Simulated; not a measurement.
**GeH4 (SMILES [H][Ge]([H])([H])[H]) at 6 levels**

We compute a comparison of 6 runs (SVWN5/STO-3G, UPBE0/STO-3G, wB97M-V/STO-3G, RPA@PBE/STO-3G, BCCD(T)/STO-3G, CCSDT(Q)/STO-3G) of GeH4. 

The calculation is run with an electronic-structure code.

30 further runs of the same task are left out: 2 that didn't finish, 28 set aside as unsound or not needed.

**Experimental background.**

All the values below are taken from reference works and serve as general checks on a calculation rather than fine tests.

The Ge-H bond length of the tetrahedral molecule is given as 1.5251 Å, from infrared and Raman spectroscopy [2], and as 1.527 Å [1]. The two differ by about 0.002 Å, so either can serve as the reference for a computed geometry.

The fundamentals from vibrational spectroscopy are ν1 (a1) at 2106 cm⁻¹, ν2 (e) at 930.9 cm⁻¹, ν3 (t2) at 2113.6 cm⁻¹ and ν4 (t2) at 819.3 cm⁻¹ [3]. The antisymmetric stretch is also listed at 2114 cm⁻¹ [1]. In these older values the two stretches lie about 8 cm⁻¹ apart; later high-resolution work puts them closer still, within roughly 1 cm⁻¹, so their order is a poor test of a harmonic calculation. Against a static calculation, zero-point motion lengthens the bond by roughly 0.01 Å, and anharmonicity lowers the stretching fundamentals by roughly 80 cm⁻¹ from their harmonic values.

Soft X-ray absorption shows Ge 3p excitation lines at 124.7 and 129.7 eV [4]. These compare with energies of core-excited states, not with ground-state orbital energies.

The ⁷³Ge NMR shift is −283.7 ppm relative to Me4Ge [5], probably measured in the liquid or in solution rather than in the gas, so it is only a rough guide for the free molecule; a computed counterpart needs the shielding of both molecules at the same level of theory.

Two energies call for caution. The proton affinity, for formation of GeH5⁺, is 166.2 kcal/mol from work of 1980 [6]; it is tied to the scale of its time, and the later scale is higher. The first ionisation potential is listed as 11.33 eV [6], an old onset value well above the adiabatic threshold of about 10.5 eV from later photoionisation work, and it is not a sound reference for an adiabatic calculation.

Sources

[1] a printed reference work, on XH stretching frequencies of simple hydrides
[2] a printed reference work, on gas-phase molecular structures, bond lengths and angles
[3] a printed reference work, on vibrational frequencies of small polyatomic molecules
[4] a printed reference work, on synchrotron absorption and photoionization spectroscopy of molecules
[5] a printed reference work, on NMR chemical shifts of germanium, tin and lead
[6] a printed reference work, on gas-phase ion energetics and ionization potentials

This is context; the session makes no direct comparison.

**1. Starting point**

GeH4 has 5 atoms, charge 0, and is taken as a singlet. SMILES: `[H][Ge]([H])([H])[H]`. The H4–Ge1 distance was set to 3.706 Å, away from the relaxed value. At this shape a bond of the SMILES string is far longer than usual.

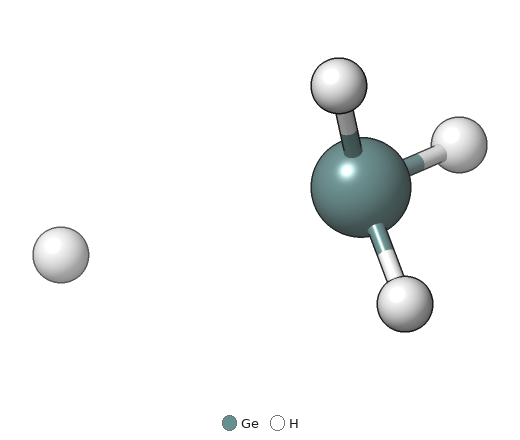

Viewed from a chosen angle; germanium teal, hydrogen white.

**2. A single-point energy at SVWN5/STO-3G (run 1)**

run.yaml

```yaml
crystal:
  periodic: [false, false, false]
  atoms:
    - {symbol: Ge, position_ang: [1.061728, -1.819847, 0.709889]}
    - {symbol: H, position_ang: [1.073088, -1.838437, 2.192029]}
    - {symbol: H, position_ang: [2.456508, -1.810257, 0.206609]}
    - {symbol: H, position_ang: [-0.707610, 1.213950, -0.473620]}
    - {symbol: H, position_ang: [0.362718, -3.026557, 0.205529]}
basis:
  gaussian: {orbitals: STO-3G}
magnetization: {spin_polarized: false}
hamiltonian: {xc: {name: SVWN5}}
accuracy: high
```

The run is started by

```bash
$ dft run run.yaml --threads 1 --pin off --max-ram 2610MiB --events-out events.jsonl --progress --plain --runs-dir runs
```

The log of the run:

```text
Warning: RAYON_NUM_THREADS=1 ignored (pool sized by the plan → 1); use --threads N
Functional definition: SVWN5
  name "SVWN5"
  exchange = slater_x
  correlation = vwn5_c
281 factors; integrals over basis functions are off by at most 7.8e-9 eV
mean field evaluation 1: about -55706.5816 eV, gradient 2.2e2 eV
mean field evaluation 2: about -55795.2990 eV, gradient 6.7e1 eV
mean field evaluation 4: about -55820.0714 eV, gradient 2.3e1 eV
mean field evaluation 8: about -55821.1648 eV, gradient 2.1e1 eV
mean field evaluation 16: about -55831.6268 eV, gradient 4.1e-1 eV
mean field evaluation 32: about -55830.5291 eV, gradient 2.7e-2 eV
mean field -55831.62815610 eV, -2051.7744907000 hartree, gradient 3.2e-8 eV, S^2 0.000000; 1 other end points of the search recorded, 0 dependent functions left out
reference -55831.62815800 eV, -2051.7744907696 hartree; 18, 18 occupied and 4, 4 virtual orbitals, 281 factors
Total energy: -55831.62815800 eV, -2051.7744907696 hartree
```

Wall time 0.78 s (1 thread of Intel Xeon Platinum 8375C at 2.90GHz (Ice Lake), shared host); peak memory 0.11 GiB.

**3. A single-point energy at UPBE0/STO-3G (run 2)**

input.yaml

```yaml
basis:
  gaussian:
    orbitals: STO-3G
crystal:
  periodic: [false, false, false]
  atoms:
    - {symbol: Ge, position_ang: [1.061728, -1.819847, 0.709889]}
    - {symbol: H, position_ang: [1.073088, -1.838437, 2.192029]}
    - {symbol: H, position_ang: [2.456508, -1.810257, 0.206609]}
    - {symbol: H, position_ang: [-0.707610, 1.213950, -0.473620]}
    - {symbol: H, position_ang: [0.362718, -3.026557, 0.205529]}
hamiltonian:
  xc: pbe0
accuracy: high
magnetization:
  spin_polarized: true
```

The run is started by

```bash
$ dft run input.yaml --threads 1 --pin off --max-ram 2610MiB --events-out events.jsonl --progress --plain --runs-dir runs
```

The log of the run:

```text
Warning: RAYON_NUM_THREADS=1 ignored (pool sized by the plan → 1); use --threads N
Functional definition: PBE0
  name "PBE0"
  parameter a = 0.25
  parameter kappa = 0.804
  parameter beta = 0.06672455060314922
  exchange = (1 - a)*pbe_x(kappa = kappa, mu = beta*pi^2/3) + a*exact_x
  correlation = pbe_c(beta = beta)
281 factors; integrals over basis functions are off by at most 7.8e-9 eV
mean field evaluation 1: about -55851.5035 eV, gradient 6.7e1 eV
mean field evaluation 2: about -55895.3820 eV, gradient 3.7e1 eV
mean field evaluation 4: about -55907.3767 eV, gradient 1.2e1 eV
mean field evaluation 8: about -55918.1178 eV, gradient 1.1e0 eV
mean field evaluation 16: about -55919.2310 eV, gradient 4.6e0 eV
mean field evaluation 32: about -55920.4295 eV, gradient 1.3e-1 eV
mean field -55920.43059162 eV, -2055.0379200127 hartree, gradient 8.2e-9 eV, S^2 0.994793; 2 other end points of the search recorded, 0 dependent functions left out
reference -55920.43059320 eV, -2055.0379200709 hartree; 18, 18 occupied and 4, 4 virtual orbitals, 281 factors
Total energy: -55920.43059320 eV, -2055.0379200709 hartree
```

Wall time 2.4 s (1 thread of Intel Xeon Platinum 8375C at 2.90GHz (Ice Lake), shared host); peak memory 0.14 GiB.

**4. A single-point energy at wB97M-V/STO-3G (run 3)**

molecule.yaml

```yaml
crystal:
  periodic: [false, false, false]
  atoms:
    - {symbol: Ge, position_ang: [1.061728, -1.819847, 0.709889]}
    - {symbol: H, position_ang: [1.073088, -1.838437, 2.192029]}
    - {symbol: H, position_ang: [2.456508, -1.810257, 0.206609]}
    - {symbol: H, position_ang: [-0.707610, 1.213950, -0.473620]}
    - {symbol: H, position_ang: [0.362718, -3.026557, 0.205529]}
basis:
  gaussian: {orbitals: STO-3G}
hamiltonian: {xc: {name: wB97M-V}}
accuracy: high
```

The run is started by

```bash
$ dft run molecule.yaml --threads 1 --pin off --max-ram 2610MiB --events-out events.jsonl --progress --plain --runs-dir runs
```

The log of the run, cut to the lines that bear on the results:

```text
Warning: RAYON_NUM_THREADS=1 ignored (pool sized by the plan → 1); use --threads N
Functional definition: wB97M-V
  name "wB97M-V"
[...]
  gx(w, u) = 1 - cx + cx01*u + cx10*w
  gss(w, u) = css00 + css04*u^4 + css10*w + css20*w^2 + css43*w^4*u^3
  gos(w, u) = cos00 + cos10*w + (cos20 + cos21*u)*w^2 + (cos60 + cos61*u)*w^6
[...]
      + integral(e_c_pw_mod_opposite_spin*gos(b97_w_opposite, b97_u_opposite)) + vv10(b, c)
281 factors; integrals over basis functions are off by at most 7.8e-9 eV
107 factors; integrals over basis functions are off by at most 5.8e-10 eV
[...]
mean field -55925.12930398 eV, -2055.2105945070 hartree, gradient 3.0e-8 eV, S^2 0.000000; 0 other end points of the search recorded, 0 dependent functions left out
reference -55925.12930681 eV, -2055.2105946111 hartree; 18, 18 occupied and 4, 4 virtual orbitals, 281 factors
Total energy: -55925.12930681 eV, -2055.2105946111 hartree
```

Wall time 7.8 s (1 thread of Intel Xeon Platinum 8375C at 2.90GHz (Ice Lake), shared host); peak memory 0.26 GiB.

Runs 4 to 5 aren't shown in full; the table further down has their settings and results.

**5. A single-point energy at CCSDT(Q)/STO-3G (run 6)**

run.yaml: that of step 2 with these lines changed.

```diff
@@ -1 +1,3 @@
+basis:
+  gaussian: {orbitals: STO-3G}
 crystal:
@@ -8,6 +10,5 @@
     - {symbol: H, position_ang: [0.362718, -3.026557, 0.205529]}
-basis:
-  gaussian: {orbitals: STO-3G}
-magnetization: {spin_polarized: false}
-hamiltonian: {xc: {name: SVWN5}}
+scf: {omitted_lower_state_checks: [cluster_reference, increment]}
+correlation: {method: ccsdt_q, frozen_orbitals: {Ge: 9, H: 0}}
 accuracy: high
+total_charge: 0
```

The run is started by

```bash
$ dft run run.yaml --threads 1 --pin off --max-ram 2610MiB --events-out events.jsonl --progress --plain --runs-dir runs
```

The log of the run:

```text
Warning: RAYON_NUM_THREADS=1 ignored (pool sized by the plan → 1); use --threads N
[... 12 lines left out ...]
9 core orbitals not correlated: weight in the atoms' cores, before any rotation towards them, 1.000 or more for the frozen orbitals, at most 0.000 for the correlated occupied ones
[... 31 lines left out ...]
WARN: these amplitudes may be one of several solutions (largest doubles amplitude 0.90, level shift 12.71 eV)
Total energy: -55891.29041582 eV, -2053.9670383041 hartree
Checks for a lower state left out: cluster_reference, increment
```

Wall time 0.38 s (1 thread of Intel Xeon Platinum 8375C at 2.90GHz (Ice Lake), shared host).

**6. The series**

```csv
run,level,frozen core orbitals,energy (Eh),wall time
1,SVWN5/STO-3G,–,-2051.774491,0.78 s
2,UPBE0/STO-3G,–,-2055.037920,2.4 s
3,wB97M-V/STO-3G,–,-2055.210595,7.8 s
4,RPA@PBE/STO-3G,9,-2053.944964,2.8 s
5,BCCD(T)/STO-3G,9,-2053.967807,0.24 s
6,CCSDT(Q)/STO-3G,9,-2053.967038,0.38 s
```

**7. Outcome**

| quantity | value |
| --- | --- |
| run 6: total energy | -2053.96704 Eh |
| run 6: correlation energy (9 core orbitals frozen) | -246.2 mEh |
| run 6: T1 diagnostic | 0.026 |

In words: Totals of different functionals can't be ranked against each other. In runs 4, 5, 6 the log says that unrestricted orbitals would lower the reference, so the values rest on an unstable closed-shell determinant (other closed-shell runs at this shape may share the fault). In runs 1, 2, 3, 4, 5, 6 the basis is minimal, so the values are rough. In runs 1, 3, 4 a closed-shell determinant meets a far-stretched bond, which it describes badly. Spin contamination of the reference: run 2 ⟨S²⟩ = 0.99. Where it is this large, the reference is a mixture of spin states, and values that rest on it are in doubt. All runs together took 14 s, the longest 7.8 s.
